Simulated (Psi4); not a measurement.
# TlCl (SMILES [Cl][Tl]) at HF/def2-TZVPP (core potential)

Aim: the vertical ionisation energy of TlCl at HF/def2-TZVPP (core potential), from 2 runs. 

The calculation is run with Psi4 1.11.

1 further run of the same task is left out (set aside as unsound or not needed).

**Experimental background.**

Thallium monochloride, TlCl, as a free molecule

Gaseous TlCl is a closed-shell diatomic in which thallium(I) keeps its 6s pair and is bound to chlorine by a largely ionic bond. In the $X\,^1\Sigma^+$ ground state, compiled spectroscopic constants give an equilibrium bond length $r_e = 2.485$ Å, a rotational constant $B_e = 0.0914\ \mathrm{cm^{-1}}$ and a harmonic frequency $\omega_e = 283.7\ \mathrm{cm^{-1}}$ [1]. The length and the rotational constant are consistent with each other for $^{205}\mathrm{Tl}^{35}\mathrm{Cl}$.

The polarity of the bond shows in the dipole moment, compiled as $4.44 \pm 0.09$ D [7]; this is an older value, and later measurements give about 4.54 D. It shows also in the $^{35}\mathrm{Cl}$ quadrupole coupling, $eQq/h = -15.8$ MHz from microwave hyperfine structure [6], far smaller in magnitude than in covalent $\mathrm{Cl_2}$. Another compilation gives the same magnitude without regard to sign [5].

For the strength of the bond, reference works give $D_0 = 369\ \mathrm{kJ\,mol^{-1}}$ for $^{205}\mathrm{Tl}^{35}\mathrm{Cl}$ [2], a dissociation energy of $364\ \mathrm{kJ\,mol^{-1}}$ [4], and a rounded 3.8 eV [3], which is compatible with both. Spin-orbit coupling is decisive here: it lowers the free thallium atom by roughly 0.6 eV relative to its multiplet average, so a calculation without it overestimates the dissociation energy by an amount of that order.

In the ultraviolet, the molecule has an absorption maximum at 251.9 nm [3], which is a band position and not an adiabatic excitation energy.

Sources

[1] a printed reference work, on spectroscopic constants of diatomic molecules
[2] a printed reference work, on Group 13 diatomic hydrides and halides
[3] a printed reference work, on molecular absorption spectrometry of diatomic metal halides
[4] a printed reference work, on melting points, boiling points and bond dissociation energies
[5] a printed reference work, on nuclear quadrupole coupling in diatomic halides
[6] a printed reference work, on nuclear quadrupole coupling constants and chemical bonding
[7] a printed reference work, on gas-phase electric dipole moments of inorganic molecules

This is context; the session makes no direct comparison.

## Step 1: The structure to begin with

TlCl: 2 atoms, total charge 0, spin state singlet. As SMILES, `[Cl][Tl]`. Geometry: the measured bond length.

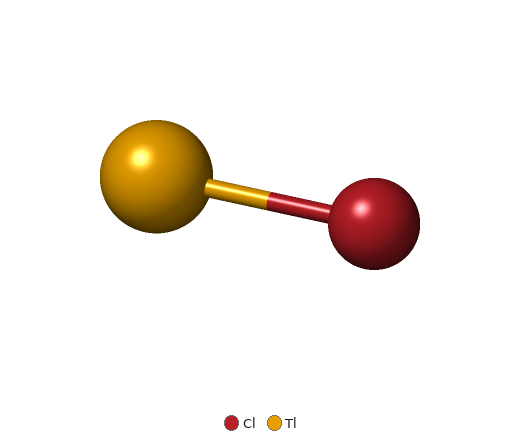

The structure, seen from a chosen angle (chlorine red, thallium amber).

## Step 2: Energy and forces at HF/def2-TZVPP (core potential)

File input.inp:

```
memory 1.6 GB

molecule m {
  0 1
  Cl
  Tl 1 2.484826
  symmetry c1
  no_reorient
  no_com
}

set {
  basis         def2-TZVPP
  puream        true
  e_convergence 1e-09
  d_convergence 1e-08
  scf_type      pk
}

e_tot, wfn = gradient("hf", return_wfn=True)
```

The run is started by

```
$ psi4 input.inp input.out -n 1
```

input.out:

```text
[...]
    !!!  WARNING: ECP capability is in beta. Please check occupations closely.  !!!
[...]
  Running in c1 symmetry.
[...]
  Nuclear repulsion =   76.027965020162384
[...]
  Multiplicity = 1
[...]
  Nalpha       = 19
  Nbeta        = 19
[...]
    Number of basis functions: 92
[...]
   @RHF iter   1:  -631.04597245875414   -1.17782e+00   4.01475e-03 DIIS/ADIIS
[...]
   @RHF iter  11:  -631.10791804319297   -1.05729e-11   8.61331e-09 DIIS
[...]
    Orbital Energies [Eh]
    ---------------------
    Doubly Occupied:
       1A   -104.759571     2A    -10.488100     3A     -7.954460
       4A     -7.953880     5A     -7.953880     6A     -5.668532
       7A     -3.495871     8A     -3.495871     9A     -3.489876
      10A     -1.015140    11A     -0.872076    12A     -0.872076
      13A     -0.866121    14A     -0.866121    15A     -0.859831
      16A     -0.515847    17A     -0.406703    18A     -0.406703
      19A     -0.357551
[...]
  @RHF Final Energy:  -631.10791804319297
   => Energetics <=
    Nuclear Repulsion Energy =             76.0279650201623838
    One-Electron Energy =               -1089.6753502203769131
    Two-Electron Energy =                 382.5394671570217042
    Total Energy =                       -631.1079180431928535
[...]
 Multipole Moments:
 ------------------------------------------------------------------------------------
     Multipole            Electronic (a.u.)      Nuclear  (a.u.)        Total (a.u.)
 ------------------------------------------------------------------------------------
 L = 1.  Multiply by 2.5417464519 to convert [e a0] to [Debye]
 Dipole X            :         -0.0000002            0.0000000           -0.0000002
 Dipole Y            :         -0.0000004            0.0000000           -0.0000004
 Dipole Z            :         55.6470554          -53.8212269            1.8258285
 Magnitude           :                                                    1.8258285
[...]
  -Total Gradient:
     Atom            X                  Y                   Z
    ------   -----------------  -----------------  -----------------
       1        0.000000000094     0.000000000177     0.008424826676
       2       -0.000000000094    -0.000000000177    -0.008424826643
[...]
```

Run time: 6 s. Hardware: 1 thread of Intel Xeon 6975P-C (Granite Rapids), shared host; peak memory 0.35 GiB.

## Step 3: The doublet cation: the energy at UHF/def2-TZVPP (core potential)

File run.py:

```python
import psi4

psi4.set_memory(1600000000)
psi4.set_num_threads(1)
psi4.set_output_file('cltl.out', False)

molecule = psi4.geometry("""
1 2
Cl
Tl 1 2.484826
symmetry c1
no_reorient
no_com
""")

psi4.set_options({
    'reference': 'uhf',
    'puream': True,
    'e_convergence': 1e-09,
    'd_convergence': 1e-08,
    'scf_type': 'pk',
    'maxiter': 100,
})

e, wfn = psi4.energy('scf/def2-TZVPP', molecule=molecule, return_wfn=True)
print(f'total energy {e:.8f} hartree = {e * 27.211386:.5f} eV')
for k, v in sorted(psi4.core.scalar_variables().items()):
    print(f'{k:45s} {v:18.10f}')
```

The run is started by

```
$ python run.py
```

cltl.out:

```text
[...]
    !!!  WARNING: ECP capability is in beta. Please check occupations closely.  !!!
[...]
  Running in c1 symmetry.
[...]
  Nuclear repulsion =   76.027965020162384
[...]
  Multiplicity = 2
[...]
  Nalpha       = 19
  Nbeta        = 18
[...]
    Number of basis functions: 92
[...]
   @UHF iter   1:  -630.69799626857764   -8.29844e-01   3.25305e-03 DIIS/ADIIS
[...]
   @UHF iter  20:  -630.78843789255802   -2.61480e-12   5.84942e-09 DIIS
[...]
   @S^2 Observed:                8.019961105E-01
[...]
    Orbital Energies [Eh]
    ---------------------
    Alpha Occupied:
       1A   -105.078034     2A    -10.803700     3A     -8.286065
       4A     -8.265761     5A     -8.265761     6A     -5.921685
       7A     -3.747738     8A     -3.746461     9A     -3.746461
      10A     -1.337743    11A     -1.123593    12A     -1.121162
      13A     -1.121162    14A     -1.119372    15A     -1.119372
      16A     -0.811963    17A     -0.692807    18A     -0.692807
      19A     -0.650655
    Alpha Virtual:
      20A     -0.174757    21A     -0.174757    22A     -0.115947
      23A     -0.014978    24A     -0.014978    25A      0.001638
[...]
  @UHF Final Energy:  -630.78843789255802
   => Energetics <=
    Nuclear Repulsion Energy =             76.0279650201623838
    One-Electron Energy =               -1079.3248787832562812
    Two-Electron Energy =                 372.5084758705359036
    Total Energy =                       -630.7884378925580222
  UHF NO Occupations:
  HONO-2 :   17  A 1.9974062
  HONO-1 :   18  A 1.9774894
[...]
 Multipole Moments:
 ------------------------------------------------------------------------------------
     Multipole            Electronic (a.u.)      Nuclear  (a.u.)        Total (a.u.)
 ------------------------------------------------------------------------------------
 L = 1.  Multiply by 2.5417464519 to convert [e a0] to [Debye]
 Dipole X            :          0.0000001            0.0000000            0.0000001
 Dipole Y            :          0.0000002            0.0000000            0.0000002
 Dipole Z            :         54.2798474          -53.8212269            0.4586205
 Magnitude           :                                                    0.4586205
[...]
```

Standard output:

```text
total energy -630.78843789 hartree = -17164.62767 eV
CURRENT ENERGY                                   -630.7884378926
CURRENT REFERENCE ENERGY                         -630.7884378926
DD SOLVATION ENERGY                                 0.0000000000
HF KINETIC ENERGY                                 516.0344442190
HF POTENTIAL ENERGY                             -1146.8228821116
HF TOTAL ENERGY                                  -630.7884378926
HF VIRIAL RATIO                                     2.2223766164
NUCLEAR REPULSION ENERGY                           76.0279650202
ONE-ELECTRON ENERGY                             -1079.3248787833
PCM POLARIZATION ENERGY                             0.0000000000
PE ENERGY                                           0.0000000000
SCF ITERATION ENERGY                             -630.7884378926
SCF ITERATIONS                                     20.0000000000
SCF TOTAL ENERGY                                 -630.7884378926
TWO-ELECTRON ENERGY                               372.5084758705
```

Run time: 3.3 s. Hardware: 1 thread of Intel Xeon 6975P-C (Granite Rapids), shared host; peak memory 0.34 GiB.

## Step 4: Summary of results

Level: HF/def2-TZVPP (core potential).

| quantity | value |
| --- | --- |
| singlet TlCl: total energy | -631.10792 Eh |
| singlet TlCl: dipole moment | 4.64 D |
| singlet TlCl: HOMO energy | -9.73 eV |
| singlet TlCl: LUMO energy | 0.46 eV |
| singlet TlCl: HOMO–LUMO gap | 10.19 eV |
| singlet TlCl: largest force on an atom | 0.433 eV/Å |
| doublet cation: total energy | -630.78844 Eh |
| doublet cation: HOMO energy (highest over α and β) | -17.71 eV |
| doublet cation: LUMO energy (lowest over α and β) | -7.67 eV |
| doublet cation: ⟨S²⟩ | 0.802 |
| vertical ionisation energy (to the doublet cation) | 8.693 eV |

**Reading.** Removing an electron at fixed nuclei costs 8.69 eV (839 kJ/mol). The largest force (singlet TlCl) is 0.43 eV/Å: the shape isn't a stationary point for this species at this level. The negative HOMO energy of the first species, 9.73 eV, lies 1.04 eV above that difference.
